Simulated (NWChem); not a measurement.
# One shape, several levels: SiF2 (SMILES F[Si]F)

Aim: a comparison of 6 runs (TPSS/def2-TZVP, B2PLYP/def2-TZVP, BHLYP/def2-TZVP, M06-L/def2-TZVP, PBE0/def2-TZVP, wB97X/def2-TZVP) of SiF2. 

Program for the calculation: NWChem 7.3.0.

**What is known from experiment.**

The species is the free difluorosilylene molecule, with a singlet ground state, X ¹A₁. All values are taken from reference works.

Geometry offers the most direct comparison. Microwave spectroscopy gives an equilibrium Si–F distance of 1.590 Å and an equilibrium F–Si–F angle of 100.8° [5], which correspond to the minimum of a calculated potential surface. The effective r₀ angle is 101.0° [4]. The rotational constants A₀ = 1.021, B₀ = 0.294 and C₀ = 0.228 cm⁻¹ [4] belong to the ground vibrational level, so constants computed from a static geometry differ from them by vibrational averaging.

For the gas, the symmetric stretch is given as 853 cm⁻¹ and the bend as 344 cm⁻¹ [3]. A second compilation puts the bend at 345 cm⁻¹, listed with matrix data but possibly from gas-phase work, and the symmetric and antisymmetric stretches of the matrix-isolated molecule at 851.5 and 864.6 cm⁻¹ [2]. These are observed fundamentals. Harmonic frequencies should lie above them, by roughly 10 cm⁻¹ for the stretches and less for the bend. The matrix values also contain a shift due to the host, which a calculation on the free molecule leaves out.

The electric dipole moment of the singlet is 1.23 ± 0.02 D [1].

Two excited states have r₀ structures from electronic spectroscopy. The triplet ³B₁ has a bond length of 1.586 Å and an angle of 113.1°, and the singlet ¹B₁ has 1.601 Å and 115.9° [3]. The origin T₀₀ of the triplet lies 26319.478 cm⁻¹ above the ground state [3]. It connects the lowest vibrational levels of the two states, so its counterpart is the adiabatic energy difference corrected for the change in zero-point energy, not the vertical excitation energy. The singlet A ¹B₁ is excited from the ground state at 225 nm in laser-induced fluorescence on fluorine-containing plasmas [6]. That wavelength marks a vibronic transition and is likewise no measure of the vertical energy.

The enthalpy of formation is much less settled. The values for the gas are −638 ± 6 kJ/mol at 298 K [9], −619 ± 17 kJ/mol from tensimetric work [7], −587.85 kJ/mol [8] and −582 kJ/mol from transpiration measurements [7]. The first two agree within their uncertainties. The last two are older values and carry less weight. With 56 kJ/mol between the extremes, the set can expose a gross error in a computed enthalpy but cannot rank good methods.

The first ionisation energy of 11.29 ± 0.1 eV, from retarding-potential-difference electron impact [10], is an old threshold. Later values are lower, near 10.8 eV, and it is a poor target for calculation.

Sources

[1] a printed reference work, on gas-phase electric dipole moments of inorganic molecules
[2] a printed reference work, on vibrational frequencies of triatomic metal halides
[3] a printed reference work, on spectroscopy of triatomic heavy carbene analogs
[4] a printed reference work, on rotational constants and geometry of small molecules
[5] a printed reference work, on gas-phase molecular structures of inorganic molecules
[6] a printed reference work, on laser-induced fluorescence detection of plasma species
[7] a printed reference work, on structures and heats of formation of silylenes
[8] a printed reference work, on thermochemical and exergy tables of inorganic chemicals
[9] a printed reference work, on enthalpies of formation of free radicals
[10] a printed reference work, on ionization and appearance potentials of silicon compounds

This is context; the session makes no direct comparison.

### 1 Starting point

The species is SiF2 (3 atoms), meant as a singlet with charge 0. As SMILES, `F[Si]F`. Geometry: relaxed at PBE0-D4/def2-TZVP.

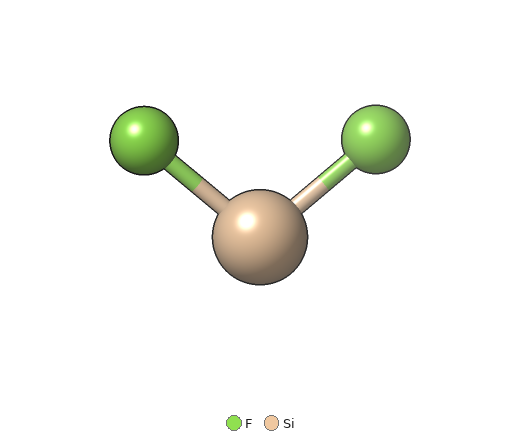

Viewed from a chosen angle; fluorine green, silicon light orange.

### 2 Energy and gradient at TPSS/def2-TZVP (run 1)

The input, m1.nw:

```
start m1
title "F2Si"
memory total 2200 mb
charge 0

geometry units angstroms noautosym nocenter noautoz
  F        0.166300       1.246800       0.229400
  Si      -0.594900      -0.046400      -0.330100
  F        0.428600      -1.200400       0.100700
end

basis spherical bse
  F library def2-TZVP
  Si library def2-TZVP
end

dft
  xc xtpss03 ctpss03
  grid fine
  convergence energy 1e-08
  maxiter 100
  mulliken
  print low
end

task dft gradient
```

Command:

```console
$ nwchem m1.nw > m1.out
```

The log of the run:

```text
[...]
 d= 0,ls=0.0,diis     1   -489.3066840857 -5.90D+02  1.27D-02  9.47D-01     2.3
[...]
 d= 0,ls=0.0,diis     8   -489.4023535636  7.63D-09  1.05D-06  1.30D-07    13.2
         Total DFT energy =     -489.402353563556
      One electron energy =     -880.573401148910
           Coulomb energy =      332.436369243642
    Exchange-Corr. energy =      -41.923742554447
 Nuclear repulsion energy =      100.658420896160
[...]
      Total Density - Mulliken Population Analysis
     ---------------------------------------------
    Atom       Charge   Shell Charges
 -----------   ------   -------------------------------------------------------
    1 F    9     9.25   0.77  1.20  0.62  0.98  0.33  2.28  2.12  0.95  0.00  0.01  0.00
    2 Si  14    13.49   2.00  0.58  1.38  1.10  0.77  4.11  1.69  0.49  0.72  0.15  0.21  0.18  0.09
    3 F    9     9.25   0.77  1.20  0.62  0.98  0.33  2.28  2.12  0.95  0.00  0.01  0.00
[...]
                         DFT ENERGY GRADIENTS
    atom               coordinates                        gradient
                 x          y          z           x          y          z
   1 F       0.314261   2.356110   0.433503   -0.004277  -0.008377  -0.003267
   2 Si     -1.124198  -0.087683  -0.623799    0.010261   0.000803   0.005694
   3 F       0.809937  -2.268427   0.190295   -0.005984   0.007573  -0.002427
 Task  times  cpu:       21.1s     wall:       21.1s
 Total times  cpu:       21.2s     wall:       21.2s
```

Run time: 22 s. Hardware: 1 thread of Intel Xeon Platinum 8488C (Sapphire Rapids), shared host; peak memory 0.12 GiB.

### 3 A single-point energy at B2PLYP/def2-TZVP (run 2)

The input, input.nw:

```
start input
title "F2Si"
memory stack 880 mb heap 220 mb global 1100 mb
charge 0

geometry units angstrom noautosym nocenter noautoz
  F      0.166300     1.246800     0.229400
  Si    -0.594900    -0.046400    -0.330100
  F      0.428600    -1.200400     0.100700
end

basis spherical bse
  * library def2-TZVP
end

dft
  xc hfexch 0.53 becke88 0.47 lyp 0.73 mp2 0.27
  dftmp2 semidirect
  grid fine
  convergence energy 1e-08
  iterations 100
  mulliken
end

mp2
  freeze core 7
end

task dft
```

Command:

```console
$ nwchem input.nw > input.out
```

The log of the run:

```text
[...]
          Wavefunction type:  closed shell.
          No. of atoms     :     3
          No. of electrons :    32
[...]
          Charge           :     0
          Spin multiplicity:     1
[...]
          AO basis - number of functions:    99
[...]
              XC Information
              --------------
                     Hartree-Fock (Exact) Exchange  0.530
                    Becke 1988 Exchange Functional  0.470
              Lee-Yang-Parr Correlation Functional  0.730
[...]
 d= 0,ls=0.0,diis     1   -488.8937494197 -5.90D+02  7.36D-03  7.29D-01     1.8
[...]
 d= 0,ls=0.0,diis     8   -488.9655536777 -1.36D-09  2.21D-07  1.49D-09    11.1
         Total DFT energy =     -488.965553677726
      One electron energy =     -880.629340465895
           Coulomb energy =      332.538187394261
    Exchange-Corr. energy =      -41.532821502252
 Nuclear repulsion energy =      100.658420896160
[...]
      Total Density - Mulliken Population Analysis
     ---------------------------------------------
    Atom       Charge   Shell Charges
 -----------   ------   -------------------------------------------------------
    1 F    9     9.32   0.77  1.20  0.61  0.99  0.33  2.27  2.20  0.95  0.00  0.01  0.00
    2 Si  14    13.36   2.00  0.58  1.38  1.08  0.80  4.11  1.71  0.47  0.62  0.14  0.20  0.16  0.10
    3 F    9     9.32   0.77  1.20  0.61  0.99  0.33  2.27  2.20  0.95  0.00  0.01  0.00
[...]
  Basis functions       =     99
[...]
```

It took 15 s on 1 thread of Intel Xeon Platinum 8488C (Sapphire Rapids), shared host; peak memory 0.24 GiB.

Runs 3 to 5 aren't shown in full; the table further down has their settings and results.

### 4 Energy and gradient at wB97X/def2-TZVP (run 6)

The input, run.py:

```python
from ase import Atoms
from ase.calculators.nwchem import NWChem

molecule = Atoms(['F', 'Si', 'F'], positions=[
    [0.166300, 1.246800, 0.229400],
    [-0.594900, -0.046400, -0.330100],
    [0.428600, -1.200400, 0.100700],
])

calc = NWChem(
    label='f2si',
    theory='dft',
    memory='2200 mb',
    basis='def2-TZVP',
    basispar='spherical bse',
    dft={'xc': 'wb97x', 'mult': '1', 'grid': 'fine', 'convergence': 'energy 1e-08', 'iterations': '100', 'mulliken': None},
)
molecule.calc = calc

forces = molecule.get_forces()
e = molecule.get_potential_energy()
print(f"E = {e:.6f} eV")
print("forces (eV/A):")
for s, f in zip(molecule.symbols, forces):
    print(f"{s:2s} {f[0]:10.5f} {f[1]:10.5f} {f[2]:10.5f}")
print("dipole (e A):", molecule.get_dipole_moment().round(4))
```

Command:

```console
$ export ASE_NWCHEM_COMMAND="nwchem PREFIX.nwi > PREFIX.nwo"
$ python run.py
```

The log of the run:

```text
E = -13315.188807 eV
forces (eV/A):
F     0.03924    0.05672    0.02772
Si   -0.08968   -0.00715   -0.04978
F     0.05050   -0.04957    0.02206
dipole (e A): [-0.1963 -0.0153 -0.1089]
```

The calculator wrote f2si.nwi:

```
title "f2si"

permanent_dir f2si

scratch_dir f2si

start f2si

geometry units angstrom nocenter noautosym noautoz
  F  1.6630000000000000e-01 1.2467999999999999e+00 2.2939999999999999e-01
  Si -5.9489999999999998e-01 -4.6399999999999997e-02 -3.3010000000000000e-01
  F  4.2859999999999998e-01 -1.2003999999999999e+00 1.0070000000000000e-01
end

memory 2200 mb

basis spherical bse noprint
   * library def2-TZVP
end

dft
  xc wb97x
  mult 1
  grid fine
  convergence energy 1e-08
  iterations 100
  mulliken
end

task dft gradient
```

f2si.nwo:

```text
Northwest Computational Chemistry Package (NWChem) 7.3.0
             --------------------------------------------------------

           Job information
           ---------------

    nwchem branch   = 7.3.0
    use scalapack   = T
    input           = f2si.nwi
    prefix          = f2si.
    data base       = f2si/f2si.db
    status          = startup
    nproc           =        1

           Memory information
           ------------------

    heap     =     72089594 doubles =      550.0 Mbytes
    stack    =     72089599 doubles =      550.0 Mbytes
    global   =    144179200 doubles =     1100.0 Mbytes (distinct from heap & stack)
    total    =    288358393 doubles =     2200.0 Mbytes
    verify   = yes
    hardfail = no

[... 86 lines left out ...]
  convergence criterion.
[... 45 lines left out ...]
          Spatial weights used:  Erf1
[... 70 lines left out ...]
         Total DFT energy =     -489.324167269514
[... 3 lines left out ...]
 Nuclear repulsion energy =      100.658420896160
[... 766 lines left out ...]
          Convergence on gradient requested:  5.00D-04
[... 31 lines left out ...]
          total energy or number of iterations.
[... 29 lines left out ...]
  int_init: cando_txs set to always be  F
  intd_init: cando_txs set to always be  F

                         DFT ENERGY GRADIENTS

    atom               coordinates                        gradient
                 x          y          z           x          y          z
   1 F       0.314261   2.356110   0.433503   -0.000763  -0.001103  -0.000539
   2 Si     -1.124198  -0.087683  -0.623799    0.001744   0.000139   0.000968
   3 F       0.809937  -2.268427   0.190295   -0.000982   0.000964  -0.000429

                 ----------------------------------------
                 |  Time  |  1-e(secs)   |  2-e(secs)   |
                 ----------------------------------------
                 |  CPU   |       0.01   |      34.65   |
                 ----------------------------------------
                 |  WALL  |       0.01   |      34.65   |
                 ----------------------------------------

 Task  times  cpu:       76.0s     wall:       76.0s
 Total times  cpu:       76.1s     wall:       76.1s
```

It took 77 s on 1 thread of Intel Xeon Platinum 8488C (Sapphire Rapids), shared host; peak memory 0.12 GiB.

### 5 Overview of the runs

```csv
run,level,task,frozen core orbitals,energy (Eh),largest force (eV/Å),wall time
1,TPSS/def2-TZVP,gradient,–,-489.402354,0.605,22 s
2,B2PLYP/def2-TZVP,energy,7,-489.157610,–,15 s
3,BHLYP/def2-TZVP,gradient,–,-489.306882,0.521,17 s
4,M06-L/def2-TZVP,gradient,–,-489.328048,0.099,25 s
5,PBE0/def2-TZVP,gradient,–,-489.060162,0.001,16 s
6,wB97X/def2-TZVP,gradient,–,-489.324167,0.103,77 s
```

### 6 What came out

| quantity | value |
| --- | --- |
| run 6: total energy | -489.32417 Eh |
| run 6: dipole moment | 1.08 D |
| run 6: HOMO energy | -10.68 eV |
| run 6: LUMO energy | 0.03 eV |
| run 6: HOMO–LUMO gap | 10.71 eV |
| run 6: largest force on an atom | 0.103 eV/Å |

What this shows: Over runs 2, 3, 4, 5, 6 the dipole moment (its size) runs from 1.01 D (M06-L/def2-TZVP) to 1.26 D (BHLYP/def2-TZVP). Over runs 2, 4, 5, 6 the HOMO–LUMO gap runs from 4.51 eV (M06-L/def2-TZVP) to 10.71 eV (wB97X/def2-TZVP). Totals of different functionals can't be ranked against each other. All runs together took 2.9 min, the longest 77 s.
